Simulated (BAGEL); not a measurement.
**NEVPT2(14,8)/6-31G(d) (density fitting with cc-pvqz-jkfit, spherical functions) run of Cl2 (chlorine)**

What is the energy change on altering one bond length of Cl2 (chlorine) at NEVPT2(14,8)/6-31G* (density fitting with cc-pvqz-jkfit, spherical functions)? 

The calculation is run with BAGEL 1.2.2.

8 further runs of the same task are left out: 8 set aside as unsound or not needed.

**What is known from experiment.**

Molecular chlorine, $\mathrm{Cl_2}$: measured properties

Chlorine is a diatomic gas under ordinary conditions. The values below are compiled ones from reference works and describe the gaseous molecule.

Spectroscopy gives an equilibrium bond length of $0.1989\ \mathrm{nm}$ [7]. Another compilation has $1.99\ \text{Å}$ [2], and an old value from band spectra is $1.98\ \text{Å}$ [8]. The harmonic constant of the stretching vibration is listed as $559.7\ \mathrm{cm^{-1}}$ [2]. An older spectroscopic value of $564.9\ \mathrm{cm^{-1}}$ [7] is doubtful, since it lies above the usual harmonic constant of about $560\ \mathrm{cm^{-1}}$, and the observed fundamental is lower still.

The spectroscopic dissociation energy $D_0$ is $2.481\ \mathrm{eV}$ [7]. The bond dissociation energy at $298\ \mathrm{K}$, from thermochemical data, is $58.2\ \mathrm{kcal/mol}$ [5], or about $2.5\ \mathrm{eV}$; the same figure is also tabulated simply as the bond energy [6]. The value at $298\ \mathrm{K}$ is expected to exceed $D_0$ by about $0.04\ \mathrm{eV}$, because it includes the thermal enthalpy of the atoms and the molecule. A static calculation without spin-orbit coupling should give a well deeper than $D_0$ by roughly $0.1\ \mathrm{eV}$, about one third of it from zero-point energy and the rest from the spin-orbit lowering of the two free atoms.

The first ionization energy is given as $11.48 \pm 0.01\ \mathrm{eV}$ [1] and as $11.50\ \mathrm{eV}$ [2]. For the electron affinity there are two older values, $2.44\ \mathrm{eV}$ [13] and $2.5\ \mathrm{eV}$ [12]. Both are close to the accepted adiabatic affinity of about $2.4\ \mathrm{eV}$; the vertical affinity is much smaller, as the bond lengthens considerably in the anion.

The mean polarizability volume is $4.50\ \text{Å}^3$ from molar refraction [11]. Other compiled values are $4.6 \times 10^{-30}\ \mathrm{m^3}$ [10] and an older $46.1 \times 10^{-25}\ \mathrm{cm^3}$ [9], which agree with each other at about $4.6\ \text{Å}^3$.

The molar heat capacity of the gas at constant pressure is $34.13\ \mathrm{J\,K^{-1}\,mol^{-1}}$ at $288.15\ \mathrm{K}$ and $1\ \mathrm{atm}$ [4]. At constant volume it is $6.01\ \mathrm{cal\,K^{-1}\,mol^{-1}}$ at room temperature [3], slightly below the usual value of roughly $6.1$ in the same unit.

Sources

[1] a printed reference work, on ionization potentials of molecular species
[2] a printed reference work, on atomic polarizabilities and spectroscopic constants of diatomic molecules
[3] a printed reference work, on kinetic theory and specific heats of gases
[4] a printed reference work, on heat capacities of gases and energy equipartition
[5] a printed reference work, on bond dissociation energies of gaseous molecules
[6] a printed reference work, on lone pairs, electronegativity and diatomic bond energies
[7] a printed reference work, on molecular spectroscopy data for small molecules
[8] a printed reference work, on interatomic potentials and constants of diatomic molecules
[9] a printed reference work, on high-pressure gas chromatography with supercritical mobile phases
[10] a printed reference work, on induced dipole interactions and molecular polarizabilities
[11] a printed reference work, on dipole moments and polarizabilities of small molecules
[12] a printed reference work, on ionization and excitation processes in gas plasmas
[13] a printed reference work, on molecular dipole moments, polarizabilities and electron affinities

This is context; the session makes no direct comparison.

### 1 The structure to begin with

Cl2 has 2 atoms, charge 0, and is taken as a singlet. As SMILES, `ClCl`. The shape is that of a PBE0-D4/def2-TZVP optimisation.

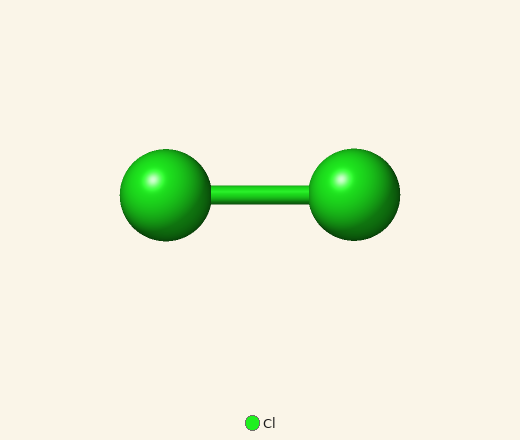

Viewed from a chosen angle; chlorine green.

### 2 A single-point energy at NEVPT2(14,8)/6-31G(d) (density fitting with cc-pvqz-jkfit, spherical functions)

The input, job.json:

```json
{ "bagel": [

{
  "title": "molecule",
  "basis": "6-31gs.json",
  "df_basis": "cc-pvqz-jkfit",
  "angstrom": true,
  "geometry": [
    { "atom": "Cl", "xyz": [    0.845690,   -0.281600,    0.433600 ] },
    { "atom": "Cl", "xyz": [   -0.845690,    0.281600,   -0.433600 ] }
  ]
},
{ "title": "hf" },
{ "title": "nevpt2", "nstate": 1, "nact": 8, "nclosed": 10, "maxiter": 200, "natocc": true, "ncore": 10 },
{ "title": "print", "file": "orbitals.molden", "orbitals": true }

]}
```

The basis set 6-31G* is read from a file made from the Basis Set Exchange's data (not shown).

Run with:

```console
$ BAGEL_NUM_THREADS=1 BAGEL job.json > job.out
```

Output:

```text
* using 1 threads per process

  ===============================================================
  ===============================================================

  *** Geometry ***

  { "atom" : "Cl", "xyz" : [      1.598122,     -0.532147,      0.819385 ] },
  { "atom" : "Cl", "xyz" : [     -1.598122,      0.532147,     -0.819385 ] },

  Number of auxiliary basis functions:      296

  Since a DF basis is specified, we compute 2- and 3-index integrals:
    o Being stored without compression. Storage requirement is 0.003 GB

  Number of basis functions:       36
  Number of electrons      :       34

    * METHOD: MOLECULE                             0.05

  *** RHF ***

  === Nuclear Repulsion ===
    77.1441325765

      * DIIS with orbital gradients will be used.

  === RHF iteration (6-31gs.json) ===
      0       -918.89859197          0.00936158           0.01
      1       -918.90832249          0.00265472           0.01
      2       -918.90915675          0.00066916           0.01
[... 5 lines of this table left out ...]
      8       -918.90923846          0.00000000           0.01
    * SCF iteration converged.

    * Permanent dipole moment:
           (   -0.000000,     0.000000,     0.000000) a.u.

    * METHOD: HF                                   0.12

    * freezing 10 orbitals
  ---------------------------
      CASSCF calculation
  ---------------------------

    * nstate   :      1
    * nclosed  :     10
    * nact     :      8
    * nvirt    :     18
  === CASSCF iteration (6-31gs.json) ===

    * Using the second-order algorithm

      0  0      -918.92630794     2.79e-03      0.01

      1  0      -918.93390243     3.78e-04      0.06
[... 19 lines of this table left out ...]
     11  0      -918.93396829     4.59e-09      0.05

    * Second-order optimization converged. *

     guess   0:   closed 1111111.             open ........

  === FCI iteration ===

      0  0      -918.90881887     2.09e-02      0.00
      1  0      -918.93309539     3.63e-03      0.00
      2  0      -918.93393271     7.23e-04      0.00
[... 4 lines of this table left out ...]
      7  0 *    -918.93396829     2.93e-14      0.00

     * ci vector, state   0, <S^2> = 0.0000
       2222222.    -0.9872972058
       222222.2     0.1500524022

  === DF-NEVPT2 calculation ===

    * 3-index integral transformation done
    * assembly done

      NEVPT2 correlation energy:   -0.2089969050      0.02

          (+0)      0.0000000000
          (+0)'     0.0000000000
          (+1)      0.0000000000
          (+1)'     0.0000000000
          (+2)      0.0000000000
          (-1)      0.0000000000
          (-1)'    -0.0541181053
          (-2)     -0.1548787997

      NEVPT2 total energy:       -919.1429651909

    * METHOD: NEVPT2                               6.82

    * METHOD: PRINT                                0.00

  ===============================================================
```

Run time: 7.5 s. Hardware: 1 thread of Arm Neoverse V2, shared host; peak memory 0.45 GiB.

### 3 The distorted shape at the same level

The input, input.json:

```json
{ "bagel": [

{
  "title": "molecule",
  "basis": "6-31gs.json",
  "df_basis": "cc-pvqz-jkfit",
  "angstrom": true,
  "geometry": [
    { "atom": "Cl", "xyz": [    1.099410,   -0.366084,    0.563687 ] },
    { "atom": "Cl", "xyz": [   -0.845690,    0.281600,   -0.433600 ] }
  ]
},
{ "title": "hf" },
{ "title": "casscf", "nstate": 1, "nact": 8, "nclosed": 10, "maxiter": 200, "natocc": true },
{ "title": "nevpt2", "nstate": 1, "nact": 8, "nclosed": 10, "maxiter": 200, "natocc": true, "ncore": 10 },
{ "title": "print", "file": "orbitals.molden", "orbitals": true }

]}
```

The basis set 6-31G* is read from a file made from the Basis Set Exchange's data (not shown).

Run with:

```console
$ BAGEL_NUM_THREADS=1 BAGEL input.json > input.out
```

Output:

```text
* using 1 threads per process

  ===============================================================
  ===============================================================

  *** Geometry ***

  { "atom" : "Cl", "xyz" : [      2.077584,     -0.691798,      1.065214 ] },
  { "atom" : "Cl", "xyz" : [     -1.598122,      0.532147,     -0.819385 ] },

  Number of auxiliary basis functions:      296

  Since a DF basis is specified, we compute 2- and 3-index integrals:
    o Being stored without compression. Storage requirement is 0.003 GB

  Number of basis functions:       36
  Number of electrons      :       34

    * METHOD: MOLECULE                             0.05

  *** RHF ***

  === Nuclear Repulsion ===
    67.0814045160

      * DIIS with orbital gradients will be used.

  === RHF iteration (6-31gs.json) ===
      0       -918.88074936          0.00651177           0.01
      1       -918.88683497          0.00168979           0.01
      2       -918.88724192          0.00041077           0.01
[... 5 lines of this table left out ...]
      8       -918.88727842          0.00000000           0.01
    * SCF iteration converged.

    * Permanent dipole moment:
           (   -0.000000,     0.000000,    -0.000000) a.u.

    * METHOD: HF                                   0.14

  ---------------------------
      CASSCF calculation
  ---------------------------

    * nstate   :      1
    * nclosed  :     10
    * nact     :      8
    * nvirt    :     18
  === CASSCF iteration (6-31gs.json) ===

    * Using the second-order algorithm

      0  0      -918.92161210     4.72e-03      0.01

      1  0      -918.92902203     3.08e-04      0.08
[... 13 lines of this table left out ...]
      8  0      -918.92903843     6.87e-09      0.06

    * Second-order optimization converged. *

     guess   0:   closed 1111111.             open ........

  === FCI iteration ===

      0  0      -918.88588571     2.23e-02      0.00
      1  0      -918.92676440     5.15e-03      0.00
      2  0      -918.92894454     1.05e-03      0.00
[... 4 lines of this table left out ...]
      7  0 *    -918.92903843     5.11e-12      0.00

     * ci vector, state   0, <S^2> = -0.0000
       2222222.    -0.9666812764
       222222.2     0.2498560429

    * METHOD: CASSCF                               0.62

    * freezing 10 orbitals

  === DF-NEVPT2 calculation ===

    * 3-index integral transformation done
    * assembly done

      NEVPT2 correlation energy:   -0.2035096224      0.02

          (+0)      0.0000000000
          (+0)'     0.0000000000
          (+1)      0.0000000000
          (+1)'     0.0000000000
          (+2)      0.0000000000
          (-1)      0.0000000000
          (-1)'    -0.0518851546
          (-2)     -0.1516244678

      NEVPT2 total energy:       -919.1325480522

    * METHOD: NEVPT2                               8.47

    * METHOD: PRINT                                0.00

  ===============================================================
```

Wall time 9.6 s (1 thread of Arm Neoverse V2, shared host); peak memory 0.44 GiB.

### 4 Outcome

At NEVPT2(14,8)/6-31G* (density fitting with cc-pvqz-jkfit, spherical functions), 10 core orbitals frozen:

| quantity | value |
| --- | --- |
| first shape: total energy | -919.14297 Eh |
| distorted shape: total energy | -919.13255 Eh |
| energy change with the Cl1–Cl2 bond stretched from 1.982 to 2.280 Å | 0.283 eV |

**Reading.** With the Cl1–Cl2 bond stretched from 1.982 to 2.280 Å the energy rises by 0.28 eV (6.5 kcal/mol). The first shape isn't relaxed at this level, so the change isn't measured from a minimum.
